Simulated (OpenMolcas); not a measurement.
# One shape, several levels: SiH3 (silyl radical)

We compute a comparison of 3 runs (UB3LYP/3-21G, UPBE0/3-21G, ROMP2/3-21G) of SiH3 (silyl radical). 

The calculation is run with OpenMolcas 26.06.

1 further run of the same task is left out (set aside as unsound or not needed).

**Experimental background.**

The silyl radical is a pyramid of $C_{3v}$ symmetry with three Si–H bonds and an unpaired electron in a silicon orbital of mixed 3s and 3p character; the values below are compiled ones from reference works. The 3p part of that orbital appears in ESR of the radical isolated in krypton, where the $^{29}\mathrm{Si}$ anisotropic coupling constant $B$ has a magnitude of $24$ G [5]. The isotropic $^{1}\mathrm{H}$ coupling of the matrix-trapped radical is $8.1$ G [6]. In krypton the radical rotates, and the observed $g_\perp = 2.005$ and $g_\parallel = 2.007$ [5] are motional averages, not the principal values of a fixed molecule.

The pyramid inverts through a planar form, and its umbrella mode $\nu_2$ ($A_1$) lies at $727.9\ \mathrm{cm^{-1}}$ in the gas [4]. This is an anharmonic interval in a double-well potential, so a harmonic frequency computed at the pyramidal minimum should lie above it.

For the energy of the bonds, the enthalpy of formation of the gas at $298$ K is given as $205.4 \pm 13$ kJ/mol [1] and as $200.4 \pm 2.5$ kJ/mol [2], which agree within their uncertainties. The $\mathrm{H_2Si{-}H}$ dissociation energy is listed as $268$ kJ/mol [3], which is low against the usual value of about $290$ kJ/mol and is doubtful as a benchmark. Adding an electron to the half-filled orbital releases $1.406$ eV, the electron affinity [3].

Sources

[1] a printed reference work, on heats of formation of free radicals
[2] a printed reference work, on enthalpies of formation of free radicals
[3] a printed reference work, on structure and properties of AH3 type molecules
[4] a printed reference work, on vibrational frequencies of pyramidal XH3 molecules
[5] a printed reference work, on ESR of matrix-isolated Group IV hydride radicals
[6] a printed reference work, on EPR hyperfine couplings of small inorganic radicals

This is context; the session makes no direct comparison.

**1. The system as given**

SiH3 has 4 atoms, charge 0, and is taken as a doublet. As SMILES, `[SiH3]`. The Si1–H4 distance was set to 1.858 Å, away from the relaxed value.

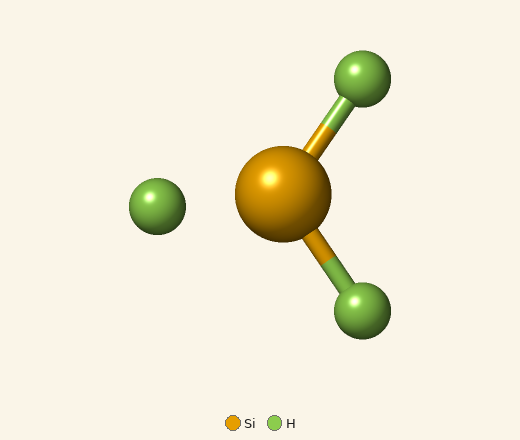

The structure, seen from a chosen angle (silicon amber, hydrogen green).

**2. A single-point energy at UB3LYP/3-21G (run 1)**

The input, mol.input:

```
>>> EXPORT MOLCAS_PRINT=2
&gateway
baslib=$CurrDir
coord
4
angstrom
Si       0.524476      -0.224462       0.049986
H        0.789846       0.467738       1.337916
H        0.006656      -1.599212       0.274146
H       -0.628890       0.763250      -1.019990
basis=3-21G
group=NoSym
&seward
gridinput
Grid=UltraFine
End of Grid
&scf
uhf
spin=2
ksdft=B3LYP
thresholds=1e-10 1e-07 1e-07 1e-05
prorbitals=1 1
```

The basis set 3-21G is read from a file made from the Basis Set Exchange's data (not shown).

Started as:

```bash
$ export MOLCAS_MEM=1860
$ pymolcas mol.input > mol.log
```

The log of the run:

```text
--- Start Module: gateway ---
[...]
--- Stop Module: gateway /rc=_RC_ALL_IS_WELL_ ---
--- Start Module: seward ---
[...]
      Basis functions           19
--- Stop Module: seward /rc=_RC_ALL_IS_WELL_ ---
--- Start Module: scf ---
[...]
       Convergence after  11 Iterations
[...]
::    Total KS-DFT energy                            -289.6782305924
[...]
      Total spin, S                                     0.5004056052
[...]
      Total electronic charge=   17.000000
      Total            charge=   -0.000000
[...]
      Dipole Moment (debye):
      Origin of the operator (angstrom)=    0.4788   -0.2145    0.0644
                   X=  2.9058E-01               Y= -2.8814E-01               Z=  3.4590E-01           Total=  5.3582E-01
      Quadrupole Moment (debye*angstrom):
[...]
--- Stop Module: scf /rc=_RC_ALL_IS_WELL_ ---
[...]
```

Run time: 5.4 s. Hardware: 1 thread of Arm Neoverse V1, shared host; peak memory 0.37 GiB.

**3. A single-point energy at UPBE0/3-21G (run 2)**

The input, mol.input:

```
&GATEWAY
  BasLib = $CurrDir
  Coord
  4
  angstrom
  Si       0.524476      -0.224462       0.049986
  H        0.789846       0.467738       1.337916
  H        0.006656      -1.599212       0.274146
  H       -0.628890       0.763250      -1.019990
  Basis = 3-21G
  Group = NoSym

&SEWARD
  GridInput
  Grid=UltraFine
  End of Grid

&SCF
  UHF
  Spin = 2
  KSDFT = PBE0
  Thresholds = 1e-10 1e-07 1e-07 1e-05
  PrOrbitals = 1 1
```

The basis set 3-21G is read from a file made from the Basis Set Exchange's data (not shown).

Started as:

```bash
$ export MOLCAS_MEM=1860
$ pymolcas mol.input > mol.log
```

The log of the run:

```text
--- Start Module: gateway ---
[...]
--- Stop Module: gateway /rc=_RC_ALL_IS_WELL_ ---
--- Start Module: seward ---
[...]
      Basis functions           19
--- Stop Module: seward /rc=_RC_ALL_IS_WELL_ ---
--- Start Module: scf ---
[...]
       Convergence after  12 Iterations
[...]
::    Total KS-DFT energy                            -289.5276998450
[...]
      Total spin, S                                     0.5008696800
[...]
      Total electronic charge=   17.000000
      Total            charge=   -0.000000
[...]
      Dipole Moment (debye):
      Origin of the operator (angstrom)=    0.4788   -0.2145    0.0644
                   X=  2.7512E-01               Y= -2.7360E-01               Z=  3.2902E-01           Total=  5.0873E-01
      Quadrupole Moment (debye*angstrom):
[...]
--- Stop Module: scf /rc=_RC_ALL_IS_WELL_ ---
[...]
```

Run time: 5.1 s. Hardware: 1 thread of Arm Neoverse V1, shared host; peak memory 0.37 GiB.

**4. The energy at ROMP2/3-21G (run 3)**

The input, mol.input:

```
&GATEWAY
BASLIB
$CurrDir
COORD
4
angstrom
Si       0.524476      -0.224462       0.049986
H        0.789846       0.467738       1.337916
H        0.006656      -1.599212       0.274146
H       -0.628890       0.763250      -1.019990
BASIS
3-21G
GROUP
NoSym
&SEWARD
&SCF
UHF
SPIN
2
THRESHOLDS
1e-10 1e-07 1e-07 1e-05
PRORBITALS
1 1
&RASSCF
FILEORB
$Project.UnaOrb
SPIN
2
NACTEL
1 0 0
INACTIVE
8
RAS2
1
OUTORBITALS
Canonical
ORBLISTING
Nothing
&CASPT2
IPEA
0.0
FROZEN
5
```

The basis set 3-21G is read from a file made from the Basis Set Exchange's data (not shown).

Started as:

```bash
$ export MOLCAS_MEM=1860
$ pymolcas mol.input > mol.log
```

The log of the run:

```text
--- Start Module: gateway ---
[...]
--- Stop Module: gateway /rc=_RC_ALL_IS_WELL_ ---
[...]
      Basis functions           19
[...]
       Convergence after  15 Iterations
[...]
::    Total SCF energy                               -289.0521953482
[...]
      Total spin, S                                     0.5033417412
[...]
--- Start Module: rasscf ---
[...]
      Number of active orbitals                  1
[...]
      Spin quantum number                      0.5
[...]
      Active orbitals                            1
[...]
      Number of CSFs                             1
[...]
      Number of root(s) required                 1
[...]
      Convergence after  7 iterations
[...]
      printout of CI-coefficients larger than  0.05 for root  1
      energy=    -289.051408
      conf/sym  1     Coeff  Weight
             1  u   1.00000 1.00000
      Natural orbitals and occupation numbers for root  1
      sym 1:   1.000000
      ************************************************************************************************************************
      *                                                    Final results                                                     *
[...]
::    RASSCF root number  1 Total energy:   -289.05140758
[...]
      Total electronic charge=   17.000000
      Total            charge=   -0.000000
[...]
      Dipole Moment (debye):
      Origin of the operator (angstrom)=    0.4788   -0.2145    0.0644
                   X=  6.0088E-01               Y= -3.5486E-01               Z=  2.4707E-01           Total=  7.4029E-01
      Quadrupole Moment (debye*angstrom):
[...]
--- Stop Module: rasscf /rc=_RC_ALL_IS_WELL_ ---
--- Start Module: caspt2 ---
[...]
 ###    WARNING: User changed nr of frozen orbitals.                         ###
 ###############################################################################
[...]
      E2 (Variational):          -0.0550625354
      Total energy:            -289.1064701202
[...]
      Reference weight:           0.96910
[...]
::    CASPT2 Root  1     Total energy:   -289.10647012
[...]
--- Stop Module: caspt2 /rc=_RC_ALL_IS_WELL_ ---
[...]
```

Run time: 2.4 s. Hardware: 1 thread of Arm Neoverse V1, shared host; peak memory 0.37 GiB.

**5. All runs side by side**

| run | level | integration grid | frozen core orbitals | energy (Eh) | dipole moment (D) | HOMO energy (eV) | LUMO energy (eV) | wall time |
| --- | --- | --- | --- | --- | --- | --- | --- | --- |
| 1 | UB3LYP/3-21G | UltraFine | – | -289.678231 | 0.54 | -6.20 | -3.18 | 5.4 s |
| 2 | UPBE0/3-21G | UltraFine | – | -289.527700 | 0.51 | -6.54 | -2.81 | 5.1 s |
| 3 | ROMP2/3-21G | – | 5 | -289.106470 | – | – | – | 2.4 s |

**6. Summary of results**

| quantity | value |
| --- | --- |
| run 3: total energy | -289.10647 Eh |

In words: Totals of different functionals can't be ranked against each other. All runs together took 13 s, the longest 5.4 s.
